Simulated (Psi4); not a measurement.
**One shape, several levels: triplet SiF2**

Wanted: a comparison of 3 runs (U-r2SCAN/def2-TZVP, UB3LYP/def2-TZVP, UM06-2X/def2-TZVP) of triplet SiF2. 

The calculation is run with Psi4 1.11.

**What is known from experiment.**

The species is the free difluorosilylene molecule, with a singlet ground state, X ¹A₁. All values are taken from reference works.

Geometry offers the most direct comparison. Microwave spectroscopy gives an equilibrium Si–F distance of 1.590 Å and an equilibrium F–Si–F angle of 100.8° [5], which correspond to the minimum of a calculated potential surface. The effective r₀ angle is 101.0° [4]. The rotational constants A₀ = 1.021, B₀ = 0.294 and C₀ = 0.228 cm⁻¹ [4] belong to the ground vibrational level, so constants computed from a static geometry differ from them by vibrational averaging.

For the gas, the symmetric stretch is given as 853 cm⁻¹ and the bend as 344 cm⁻¹ [3]. A second compilation puts the bend at 345 cm⁻¹, listed with matrix data but possibly from gas-phase work, and the symmetric and antisymmetric stretches of the matrix-isolated molecule at 851.5 and 864.6 cm⁻¹ [2]. These are observed fundamentals. Harmonic frequencies should lie above them, by roughly 10 cm⁻¹ for the stretches and less for the bend. The matrix values also contain a shift due to the host, which a calculation on the free molecule leaves out.

The electric dipole moment of the singlet is 1.23 ± 0.02 D [1].

Two excited states have r₀ structures from electronic spectroscopy. The triplet ³B₁ has a bond length of 1.586 Å and an angle of 113.1°, and the singlet ¹B₁ has 1.601 Å and 115.9° [3]. The origin T₀₀ of the triplet lies 26319.478 cm⁻¹ above the ground state [3]. It connects the lowest vibrational levels of the two states, so its counterpart is the adiabatic energy difference corrected for the change in zero-point energy, not the vertical excitation energy. The singlet A ¹B₁ is excited from the ground state at 225 nm in laser-induced fluorescence on fluorine-containing plasmas [6]. That wavelength marks a vibronic transition and is likewise no measure of the vertical energy.

The enthalpy of formation is much less settled. The values for the gas are −638 ± 6 kJ/mol at 298 K [9], −619 ± 17 kJ/mol from tensimetric work [7], −587.85 kJ/mol [8] and −582 kJ/mol from transpiration measurements [7]. The first two agree within their uncertainties. The last two are older values and carry less weight. With 56 kJ/mol between the extremes, the set can expose a gross error in a computed enthalpy but cannot rank good methods.

The first ionisation energy of 11.29 ± 0.1 eV, from retarding-potential-difference electron impact [10], is an old threshold. Later values are lower, near 10.8 eV, and it is a poor target for calculation.

Sources

[1] a printed reference work, on gas-phase electric dipole moments of inorganic molecules
[2] a printed reference work, on vibrational frequencies of triatomic metal halides
[3] a printed reference work, on spectroscopy of triatomic heavy carbene analogs
[4] a printed reference work, on rotational constants and geometry of small molecules
[5] a printed reference work, on gas-phase molecular structures of inorganic molecules
[6] a printed reference work, on laser-induced fluorescence detection of plasma species
[7] a printed reference work, on structures and heats of formation of silylenes
[8] a printed reference work, on thermochemical and exergy tables of inorganic chemicals
[9] a printed reference work, on enthalpies of formation of free radicals
[10] a printed reference work, on ionization and appearance potentials of silicon compounds

This is context; the session makes no direct comparison.

### Step 1. The structure to begin with

SiF2: 3 atoms, total charge 0, spin state triplet. SMILES of the parent species: `F[Si]F`. Geometry: relaxed at PBE0-D4/def2-TZVP. That shape belongs to the parent species and isn't relaxed for this state.

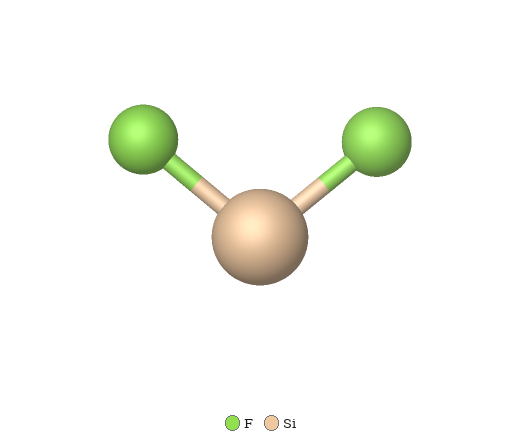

Viewed from a chosen angle; fluorine green, silicon light orange.

### Step 2. The energy at U-r2SCAN/def2-TZVP (run 1)

Input file calc.in:

```
memory 1600 MB

molecule geom {
  0 3
  F      0.166300     1.246800     0.229400
  Si    -0.594900    -0.046400    -0.330100
  F      0.428600    -1.200400     0.100700
  symmetry c1
  no_reorient
  no_com
}

set {
  reference            uks
  puream               true
  e_convergence        1e-09
  d_convergence        1e-08
  scf_type             pk
  dft_radial_points    99
  dft_spherical_points 590
  maxiter              100
}

energy("r2scan/def2-TZVP")
```

Command:

```bash
$ psi4 calc.in calc.out -n 1
```

calc.out:

```text
[...]
  Running in c1 symmetry.
[...]
  Nuclear repulsion =  100.658413605206448
[...]
  Multiplicity = 3
[...]
  Nalpha       = 17
  Nbeta        = 15
[...]
    Number of basis functions: 99
[...]
   @UKS iter   1:  -489.05221526429494   -2.87423e-01   6.10472e-03 ADIIS/DIIS
[...]
   @UKS iter  11:  -489.15799960003619   -1.81331e-11   6.98286e-09 DIIS
[...]
   @S^2 Observed:                2.002386173E+00
[...]
    Orbital Energies [Eh]
    ---------------------
    Alpha Occupied:
       1A    -65.921719     2A    -24.506269     3A    -24.506267
       4A     -5.291256     5A     -3.635410     6A     -3.634283
       7A     -3.634053     8A     -1.182341     9A     -1.162398
      10A     -0.542842    11A     -0.474883    12A     -0.442926
      13A     -0.438973    14A     -0.408763    15A     -0.391817
      16A     -0.335574    17A     -0.160825
    Alpha Virtual:
      18A     -0.042743    19A     -0.005068    20A      0.145505
      21A      0.162556    22A      0.197217    23A      0.201590
      24A      0.209822    25A      0.216807    26A      0.299979
[...]
  @UKS Final Energy:  -489.15799960003619
   => Energetics <=
    Nuclear Repulsion Energy =            100.6584136052064480
    One-Electron Energy =                -880.1686019598154189
    Two-Electron Energy =                 332.1830441795818842
    DFT Exchange-Correlation Energy =     -41.8308554250091049
    Empirical Dispersion Energy =           0.0000000000000000
    VV10 Nonlocal Energy =                  0.0000000000000000
    Total Energy =                       -489.1579996000361916
[...]
 Multipole Moments:
 ------------------------------------------------------------------------------------
     Multipole            Electronic (a.u.)      Nuclear  (a.u.)        Total (a.u.)
 ------------------------------------------------------------------------------------
 L = 1.  Multiply by 2.5417464519 to convert [e a0] to [Debye]
 Dipole X            :          5.0095602           -5.6209904           -0.6114301
 Dipole Y            :          0.3907368           -0.4384165           -0.0476797
 Dipole Z            :          2.7797217           -3.1189930           -0.3392712
 Magnitude           :                                                    0.7008745
[...]
```

It took 17 s on 1 thread of Intel Xeon 6975P-C (Granite Rapids), shared host; peak memory 0.73 GiB.

### Step 3. Energy and gradient at UB3LYP/def2-TZVP (run 2)

Input file calc.dat:

```
memory 1600 mb

molecule {
  0 3
  F      0.166300     1.246800     0.229400
  Si    -0.594900    -0.046400    -0.330100
  F      0.428600    -1.200400     0.100700
  symmetry c1
  no_reorient
  no_com
}

set {
  basis def2-TZVP
  reference uks
  puream true
  e_convergence 1e-09
  d_convergence 1e-08
  scf_type pk
  dft_radial_points 99
  dft_spherical_points 590
  maxiter 100
}

energy_value, wavefunction = gradient('b3lyp', return_wfn=True)
oeprop(wavefunction, 'LOWDIN_CHARGES', 'DIPOLE', 'MULLIKEN_CHARGES')
```

Command:

```bash
$ psi4 -n 1 calc.dat calc.out
```

calc.out:

```text
[...]
  Running in c1 symmetry.
[...]
  Nuclear repulsion =  100.658413605206448
[...]
  Multiplicity = 3
[...]
  Nalpha       = 17
  Nbeta        = 15
[...]
    Number of basis functions: 99
[...]
   @UKS iter   1:  -489.16592697389149   -3.24080e-01   6.19863e-03 ADIIS/DIIS
[...]
   @UKS iter  11:  -489.27572404943317   -1.19940e-11   8.48879e-09 DIIS
[...]
   @S^2 Observed:                2.001489131E+00
[...]
  @UKS Final Energy:  -489.27572404943317
   => Energetics <=
    Nuclear Repulsion Energy =            100.6584136052064480
    One-Electron Energy =                -880.1554287089352329
    Two-Electron Energy =                 324.0494069520443645
    DFT Exchange-Correlation Energy =     -33.8281158977487308
    Empirical Dispersion Energy =           0.0000000000000000
    VV10 Nonlocal Energy =                  0.0000000000000000
    Total Energy =                       -489.2757240494331654
[...]
  -Total Gradient:
     Atom            X                  Y                   Z
    ------   -----------------  -----------------  -----------------
       1        0.007744886383    -0.012687092627     0.002820379297
       2       -0.012547876858    -0.000975062427    -0.006962202804
       3        0.004922330382     0.013671446751     0.004208041392
[...]
 Multipole Moments:
 ------------------------------------------------------------------------------------
     Multipole            Electronic (a.u.)      Nuclear  (a.u.)        Total (a.u.)
 ------------------------------------------------------------------------------------
 L = 1.  Multiply by 2.5417464519 to convert [e a0] to [Debye]
 Dipole X            :          4.9782026           -5.6209904           -0.6427878
 Dipole Y            :          0.3882908           -0.4384165           -0.0501256
 Dipole Z            :          2.7623219           -3.1189930           -0.3566711
 Magnitude           :                                                    0.7368195
[...]
  Mulliken Charges: (a.u.)
   Center  Symbol    Alpha    Beta     Spin     Total
       1     F     4.68017  4.58413  0.09604 -0.26430
       2    SI     7.63966  5.83175  1.80791  0.52860
       3     F     4.68017  4.58413  0.09605 -0.26430
   Total alpha = 17.00000, Total beta = 15.00000, Total charge = -0.00000
  Lowdin Charges: (a.u.)
   Center  Symbol    Alpha    Beta     Spin     Total
       1     F     4.56334  4.43140  0.13194  0.00526
       2    SI     7.87332  6.13719  1.73613 -0.01050
       3     F     4.56334  4.43141  0.13194  0.00525
[...]
```

It took 13 s on 1 thread of Intel Xeon 6975P-C (Granite Rapids), shared host; peak memory 0.79 GiB.

### Step 4. Energy and forces at UM06-2X/def2-TZVP (run 3)

Input file f2si_ase.py:

```python
import numpy as np
from ase.calculators.psi4 import Psi4
from ase import Atoms

a = Atoms(['F', 'Si', 'F'], positions=[
    [0.166300, 1.246800, 0.229400],
    [-0.594900, -0.046400, -0.330100],
    [0.428600, -1.200400, 0.100700],
])
calc = Psi4(atoms=a, method='m06-2x', basis='def2-TZVP', memory='1600MB', num_threads=1, charge=0, multiplicity=3, label='psi4-calc', reference='uks')
calc.psi4.set_options({'puream': True, 'e_convergence': 1e-09, 'd_convergence': 1e-08, 'scf_type': 'pk', 'dft_radial_points': 99, 'dft_spherical_points': 590, 'maxiter': 100})
a.calc = calc

forces = a.get_forces()
print(f'energy: {a.get_potential_energy():.6f} eV')
print('forces / eV A^-1')
print(np.round(forces, 5))
```

Command:

```bash
$ python f2si_ase.py
```

psi4-calc.dat:

```text
[...]
  Running in c1 symmetry.
[...]
  Nuclear repulsion =  100.658413605206448
[...]
  Multiplicity = 3
[...]
  Nalpha       = 17
  Nbeta        = 15
[...]
    Number of basis functions: 99
[...]
   @UKS iter   1:  -489.10138464309512   -5.04921e-01   4.89160e-03 DIIS/ADIIS
[...]
   @UKS iter  14:  -489.17424570015947   -8.52651e-13   1.46920e-09 DIIS
[...]
   @S^2 Observed:                2.002278061E+00
[...]
    Orbital Energies [Eh]
    ---------------------
    Alpha Occupied:
       1A    -67.112706     2A    -25.260459     3A    -25.260453
       4A     -5.641709     5A     -3.956486     6A     -3.953875
       7A     -3.950895     8A     -1.366961     9A     -1.345584
      10A     -0.679581    11A     -0.608459    12A     -0.582487
      13A     -0.580818    14A     -0.552199    15A     -0.527819
      16A     -0.416859    17A     -0.224612
    Alpha Virtual:
      18A      0.016791    19A      0.055714    20A      0.189762
      21A      0.210224    22A      0.235346    23A      0.237056
      24A      0.265515    25A      0.277140    26A      0.352491
[...]
  @UKS Final Energy:  -489.17424570015947
   => Energetics <=
    Nuclear Repulsion Energy =            100.6584136052064480
    One-Electron Energy =                -880.1135389074022441
    Two-Electron Energy =                 310.2154128795161228
    DFT Exchange-Correlation Energy =     -19.9345332774797974
    Empirical Dispersion Energy =           0.0000000000000000
    VV10 Nonlocal Energy =                  0.0000000000000000
    Total Energy =                       -489.1742457001594744
[...]
 Multipole Moments:
 ------------------------------------------------------------------------------------
     Multipole            Electronic (a.u.)      Nuclear  (a.u.)        Total (a.u.)
 ------------------------------------------------------------------------------------
 L = 1.  Multiply by 2.5417464519 to convert [e a0] to [Debye]
 Dipole X            :          0.0140557           -0.7251565           -0.7111008
 Dipole Y            :          0.0011060           -0.0565595           -0.0554536
 Dipole Z            :          0.0078003           -0.4023771           -0.3945768
 Magnitude           :                                                    0.8151259
[...]
  -Total Gradient:
     Atom            X                  Y                   Z
    ------   -----------------  -----------------  -----------------
       1        0.010882477239    -0.006718092726     0.005197549579
       2       -0.020148166638    -0.001567813557    -0.011179470899
       3        0.009276929576     0.008286727099     0.005988152093
[...]
```

Standard output:

```text
energy: -13311.109233 eV
forces / eV A^-1
[[-0.5596   0.34546 -0.26727]
 [ 1.03606  0.08062  0.57487]
 [-0.47704 -0.42612 -0.30792]]
```

It took 24 s on 1 thread of Intel Xeon 6975P-C (Granite Rapids), shared host; peak memory 0.74 GiB.

### Step 5. All runs side by side

| run | level | task | energy (Eh) | dipole moment (D) | HOMO energy (eV) | ⟨S²⟩ | wall time |
| --- | --- | --- | --- | --- | --- | --- | --- |
| 1 | U-r2SCAN/def2-TZVP | energy | -489.158000 | 1.78 | -4.38 | 2.002 | 17 s |
| 2 | UB3LYP/def2-TZVP | gradient | -489.275724 | 1.87 | -4.94 | 2.001 | 13 s |
| 3 | UM06-2X/def2-TZVP | gradient | -489.174246 | 2.07 | -6.11 | 2.002 | 24 s |

### Step 6. Summary of results

| quantity | value |
| --- | --- |
| run 3: total energy | -489.17425 Eh |
| run 3: dipole moment | 2.07 D |
| run 3: HOMO energy (highest over α and β) | -6.11 eV |
| run 3: ⟨S²⟩ | 2.002 |
| run 3: largest force on an atom | 1.188 eV/Å |

**Reading.** The dipole moment (its size) runs from 1.78 D (U-r2SCAN/def2-TZVP) to 2.07 D (UM06-2X/def2-TZVP). Totals of different functionals can't be ranked against each other. All runs together took 54 s, the longest 24 s.
